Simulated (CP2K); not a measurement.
# SiF2 (SMILES F[Si]F): BLYP-D3(BJ)/DZVP-MOLOPT-SR-GTH (core potential)

What is the vertical ionisation energy of SiF2 at BLYP-D3(BJ)/DZVP-MOLOPT-SR-GTH (core potential)? 

Program for the calculation: CP2K 2026.2.

2 further runs of the same task are left out: 2 set aside as unsound or not needed.

**Experimental background.**

The species is the free difluorosilylene molecule, with a singlet ground state, X ¹A₁. All values are taken from reference works.

Geometry offers the most direct comparison. Microwave spectroscopy gives an equilibrium Si–F distance of 1.590 Å and an equilibrium F–Si–F angle of 100.8° [5], which correspond to the minimum of a calculated potential surface. The effective r₀ angle is 101.0° [4]. The rotational constants A₀ = 1.021, B₀ = 0.294 and C₀ = 0.228 cm⁻¹ [4] belong to the ground vibrational level, so constants computed from a static geometry differ from them by vibrational averaging.

For the gas, the symmetric stretch is given as 853 cm⁻¹ and the bend as 344 cm⁻¹ [3]. A second compilation puts the bend at 345 cm⁻¹, listed with matrix data but possibly from gas-phase work, and the symmetric and antisymmetric stretches of the matrix-isolated molecule at 851.5 and 864.6 cm⁻¹ [2]. These are observed fundamentals. Harmonic frequencies should lie above them, by roughly 10 cm⁻¹ for the stretches and less for the bend. The matrix values also contain a shift due to the host, which a calculation on the free molecule leaves out.

The electric dipole moment of the singlet is 1.23 ± 0.02 D [1].

Two excited states have r₀ structures from electronic spectroscopy. The triplet ³B₁ has a bond length of 1.586 Å and an angle of 113.1°, and the singlet ¹B₁ has 1.601 Å and 115.9° [3]. The origin T₀₀ of the triplet lies 26319.478 cm⁻¹ above the ground state [3]. It connects the lowest vibrational levels of the two states, so its counterpart is the adiabatic energy difference corrected for the change in zero-point energy, not the vertical excitation energy. The singlet A ¹B₁ is excited from the ground state at 225 nm in laser-induced fluorescence on fluorine-containing plasmas [6]. That wavelength marks a vibronic transition and is likewise no measure of the vertical energy.

The enthalpy of formation is much less settled. The values for the gas are −638 ± 6 kJ/mol at 298 K [9], −619 ± 17 kJ/mol from tensimetric work [7], −587.85 kJ/mol [8] and −582 kJ/mol from transpiration measurements [7]. The first two agree within their uncertainties. The last two are older values and carry less weight. With 56 kJ/mol between the extremes, the set can expose a gross error in a computed enthalpy but cannot rank good methods.

The first ionisation energy of 11.29 ± 0.1 eV, from retarding-potential-difference electron impact [10], is an old threshold. Later values are lower, near 10.8 eV, and it is a poor target for calculation.

Sources

[1] a printed reference work, on gas-phase electric dipole moments of inorganic molecules
[2] a printed reference work, on vibrational frequencies of triatomic metal halides
[3] a printed reference work, on spectroscopy of triatomic heavy carbene analogs
[4] a printed reference work, on rotational constants and geometry of small molecules
[5] a printed reference work, on gas-phase molecular structures of inorganic molecules
[6] a printed reference work, on laser-induced fluorescence detection of plasma species
[7] a printed reference work, on structures and heats of formation of silylenes
[8] a printed reference work, on thermochemical and exergy tables of inorganic chemicals
[9] a printed reference work, on enthalpies of formation of free radicals
[10] a printed reference work, on ionization and appearance potentials of silicon compounds

The runs below aren't set against these values.

## 1. The molecule

SiF2: 3 atoms, total charge 0, spin state singlet. As SMILES, `F[Si]F`. The shape is that of a PBE0-D4/def2-TZVP optimisation.

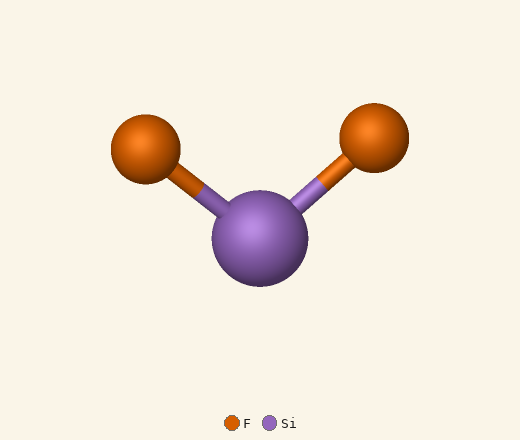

The structure, seen from a chosen angle (fluorine orange, silicon purple).

## 2. A single-point energy at BLYP-D3(BJ)/DZVP-MOLOPT-SR-GTH (core potential)

molecule.inp

```
&GLOBAL
  PROJECT molecule
  RUN_TYPE ENERGY
  PRINT_LEVEL MEDIUM
&END

&FORCE_EVAL
  METHOD QUICKSTEP
  &DFT
    BASIS_SET_FILE_NAME BASIS_MOLOPT
    POTENTIAL_FILE_NAME GTH_POTENTIALS
    &QS
      METHOD GPW
      EPS_DEFAULT 1.0E-10
    &END
    &MGRID
      CUTOFF 400
      REL_CUTOFF 50
      NGRIDS 4
    &END
    &POISSON
      PERIODIC NONE
      POISSON_SOLVER MULTIPOLE
    &END
    &SCF
      SCF_GUESS ATOMIC
      EPS_SCF 1.0E-06
      MAX_SCF 150
      ADDED_MOS 3
      &DIAGONALIZATION
        ALGORITHM STANDARD
      &END
      &MIXING
        METHOD DIRECT_P_MIXING
        ALPHA 0.4
      &END
    &END
    &XC
      &XC_FUNCTIONAL BLYP
      &END
      &VDW_POTENTIAL
        POTENTIAL_TYPE PAIR_POTENTIAL
        &PAIR_POTENTIAL
          TYPE DFTD3(BJ)
          PARAMETER_FILE_NAME dftd3.dat
          REFERENCE_FUNCTIONAL BLYP
          R_CUTOFF 15
        &END
      &END
    &END
    &PRINT
      &MOMENTS
        PERIODIC F
        REFERENCE COM
        MAX_MOMENT 1
      &END
      &MO ON
        ENERGIES T
        OCCUPATION_NUMBERS T
        NDIGITS 6
        &EACH
          QS_SCF 0
        &END
        ADD_LAST NUMERIC
      &END
      &HIRSHFELD OFF
      &END
    &END
  &END
  &SUBSYS
    &CELL
      ABC 8 9.4 7.6
      PERIODIC NONE
    &END
    &COORD
      F      0.166300     1.246800     0.229400
      Si    -0.594900    -0.046400    -0.330100
      F      0.428600    -1.200400     0.100700
    &END
    &TOPOLOGY
      &CENTER_COORDINATES
      &END
    &END
    &KIND F
      BASIS_SET DZVP-MOLOPT-SR-GTH-q7
      POTENTIAL GTH-BLYP-q7
    &END
    &KIND Si
      BASIS_SET DZVP-MOLOPT-SR-GTH-q4
      POTENTIAL GTH-BLYP-q4
    &END
  &END
&END
```

Run with:

```console
$ OMP_NUM_THREADS=1 cp2k.psmp molecule.inp > molecule.out
```

What it wrote:

```text
CP2K| version string:                                       CP2K version 2026.2
[...]
 GLOBAL| Method name                                                        CP2K
[...]
 GLOBAL| Run type                                                         ENERGY
[...]
 DFT| Spin restricted Kohn-Sham (RKS) calculation                            RKS
 DFT| Multiplicity                                                             1
[...]
 DFT| Charge                                                                   0
[...]
 FUNCTIONAL| BECKE88:
 FUNCTIONAL| LYP:
[...]
 QS| Method:                                                                 GPW
[...]
 QS| Density cutoff [a.u.]:                                                200.0
[...]
 QS| Relative density cutoff [a.u.]:                                        25.0
[...]
                             - Atoms:                                          3
[...]
                             - Spherical basis functions:                     39
[...]
 Number of electrons:                                                         18
[...]
     1 P_Mix/Diag. 0.40E+00    0.5     0.59220461       -52.3386499663 -5.23E+01
[...]
    13 DIIS/Diag.  0.39E-06    0.5     0.00000055       -52.4598361691 -1.21E-12
  *** SCF run converged in    13 steps ***
[...]
  Overlap energy of the core charge distribution:               0.00000001139487
  Self energy of the core charge distribution:               -139.53816215605113
  Core Hamiltonian energy:                                     38.74363564441575
  Hartree energy:                                              58.85954995614521
  Exchange-correlation energy:                                -10.52247582230797
  Dispersion energy:                                           -0.00238380272544
  Total energy:                                               -52.45983616912873
[...]
                     Mulliken Population Analysis
 #  Atom  Element  Kind  Atomic population                           Net charge
       1     F        1          7.314360                             -0.314360
       2     Si       2          3.371555                              0.628445
       3     F        1          7.314085                             -0.314085
 # Total charge                             18.000000                 -0.000000
[...]
  Dipole moment [Debye]
    X= -0.1131882E+01 Y= -0.9481983E-01 Z= -0.6302171E+00  Total=      1.2989691
 ENERGY| Total FORCE_EVAL ( QS ) energy [hartree]            -52.459836169128728
[...]
```

Wall time 7.5 s (1 thread of Arm Neoverse V1, shared host); peak memory 0.56 GiB.

## 3. The doublet cation, same level

molecule.xyz

```xyz
3

F      0.166300     1.246800     0.229400
Si    -0.594900    -0.046400    -0.330100
F      0.428600    -1.200400     0.100700
```

molecule.inp

```
&FORCE_EVAL
   METHOD QUICKSTEP
   &DFT
      BASIS_SET_FILE_NAME BASIS_MOLOPT
      POTENTIAL_FILE_NAME GTH_POTENTIALS
      CHARGE 1
      MULTIPLICITY 2
      UNRESTRICTED_KOHN_SHAM T
      &QS
         METHOD GPW
         EPS_DEFAULT 1.0E-10
      &END
      # real-space grids
      &MGRID
         CUTOFF 400
         REL_CUTOFF 50
         NGRIDS 4
      &END
      # isolated system
      &POISSON
         PERIODIC NONE
         POISSON_SOLVER MULTIPOLE
      &END
      # self-consistent field
      &SCF
         SCF_GUESS ATOMIC
         EPS_SCF 1.0E-06
         MAX_SCF 50
         &OT ON
            MINIMIZER DIIS
            PRECONDITIONER FULL_ALL
         &END
         &OUTER_SCF
            EPS_SCF 1.0E-06
            MAX_SCF 8
         &END
      &END
      &XC
         &XC_FUNCTIONAL BLYP
         &END
         &VDW_POTENTIAL
            POTENTIAL_TYPE PAIR_POTENTIAL
            &PAIR_POTENTIAL
               TYPE DFTD3(BJ)
               PARAMETER_FILE_NAME dftd3.dat
               REFERENCE_FUNCTIONAL BLYP
               R_CUTOFF 15
            &END
         &END
      &END
      &PRINT
         &MOMENTS
            PERIODIC F
            REFERENCE COM
            MAX_MOMENT 1
         &END
         &MO_CUBES
            NLUMO 1
            NHOMO -1
            WRITE_CUBE F
         &END
         &HIRSHFELD OFF
         &END
      &END
   &END
   &SUBSYS
      # vacuum box
      &CELL
         ABC [angstrom] 8 9.4 7.6
         PERIODIC NONE
      &END
      &TOPOLOGY
         COORD_FILE_NAME molecule.xyz
         COORD_FILE_FORMAT XYZ
         &CENTER_COORDINATES
         &END
      &END
      &KIND F
         BASIS_SET DZVP-MOLOPT-SR-GTH-q7
         POTENTIAL GTH-BLYP-q7
      &END
      &KIND Si
         BASIS_SET DZVP-MOLOPT-SR-GTH-q4
         POTENTIAL GTH-BLYP-q4
      &END
   &END
&END

&GLOBAL
   PROJECT molecule
   RUN_TYPE ENERGY
   PRINT_LEVEL MEDIUM
&END
```

Run with:

```console
$ OMP_NUM_THREADS=1 cp2k.psmp -i molecule.inp -o molecule.out
```

What it wrote:

```text
CP2K| version string:                                       CP2K version 2026.2
[...]
 GLOBAL| Method name                                                        CP2K
[...]
 GLOBAL| Run type                                                         ENERGY
[...]
 DFT| Spin unrestricted (spin-polarized) Kohn-Sham calculation               UKS
 DFT| Multiplicity                                                             2
[...]
 DFT| Charge                                                                   1
[...]
 FUNCTIONAL| BECKE88:
 FUNCTIONAL| LYP:
[...]
 QS| Method:                                                                 GPW
[...]
 QS| Density cutoff [a.u.]:                                                200.0
[...]
 QS| Relative density cutoff [a.u.]:                                        25.0
[...]
                             - Atoms:                                          3
[...]
                             - Spherical basis functions:                     39
[...]
 Number of electrons:                                                          9
[...]
     1 OT DIIS     0.15E+00    1.0     0.11777606       -50.5989063237 -5.06E+01
[...]
    34 OT DIIS     0.15E+00    1.1     0.00000098       -52.0702418009 -3.29E-10
  *** SCF run converged in    34 steps ***
[...]
  Overlap energy of the core charge distribution:               0.00000001139487
  Self energy of the core charge distribution:               -139.53816215605113
  Core Hamiltonian energy:                                     38.11699719304747
  Hartree energy:                                              59.53639073871138
  Exchange-correlation energy:                                -10.18308378525008
  Dispersion energy:                                           -0.00238380272544
  Total energy:                                               -52.07024180087295
[...]
                     Mulliken Population Analysis
 #  Atom  Element  Kind  Atomic population (alpha,beta) Net charge  Spin moment
       1     F        1         3.612907     3.500241    -0.113148     0.112666
       2     Si       2         1.774439     0.998291     1.227270     0.776148
       3     F        1         3.612654     3.501469    -0.114123     0.111185
 # Total charge and spin        9.000000     8.000000     1.000000     1.000000
[...]
  Dipole moment [Debye]
    X= -0.3741471E+01 Y= -0.2939425E+00 Z= -0.2082468E+01  Total=      4.2920488
[...]
 HOMO - LUMO gap [eV] :    3.109679
 ENERGY| Total FORCE_EVAL ( QS ) energy [hartree]            -52.070241800872950
[...]
```

It took 38 s on 1 thread of Arm Neoverse V1, shared host; peak memory 0.69 GiB.

## 4. Summary of results

At BLYP-D3(BJ)/DZVP-MOLOPT-SR-GTH (core potential):

| quantity | value |
| --- | --- |
| singlet SiF2: total energy | -52.45984 Eh |
| singlet SiF2: dipole moment | 1.30 D |
| singlet SiF2: HOMO energy | -6.59 eV |
| singlet SiF2: LUMO energy | -2.57 eV |
| singlet SiF2: HOMO–LUMO gap | 4.02 eV |
| singlet SiF2: dispersion energy | -6.26 kJ/mol |
| doublet cation: total energy | -52.07024 Eh |
| doublet cation: HOMO energy (highest over α and β) | -16.44 eV |
| doublet cation: LUMO energy (lowest over α and β) | -14.29 eV |
| doublet cation: dispersion energy | -6.26 kJ/mol |
| doublet cation: ⟨S²⟩ | 0.753 |
| vertical ionisation energy (to the doublet cation) | 10.601 eV |

The vertical ionisation energy comes to 10.60 eV (1023 kJ/mol). −ε(HOMO) before ionisation, 6.59 eV, is 4.01 eV below this ionisation energy.
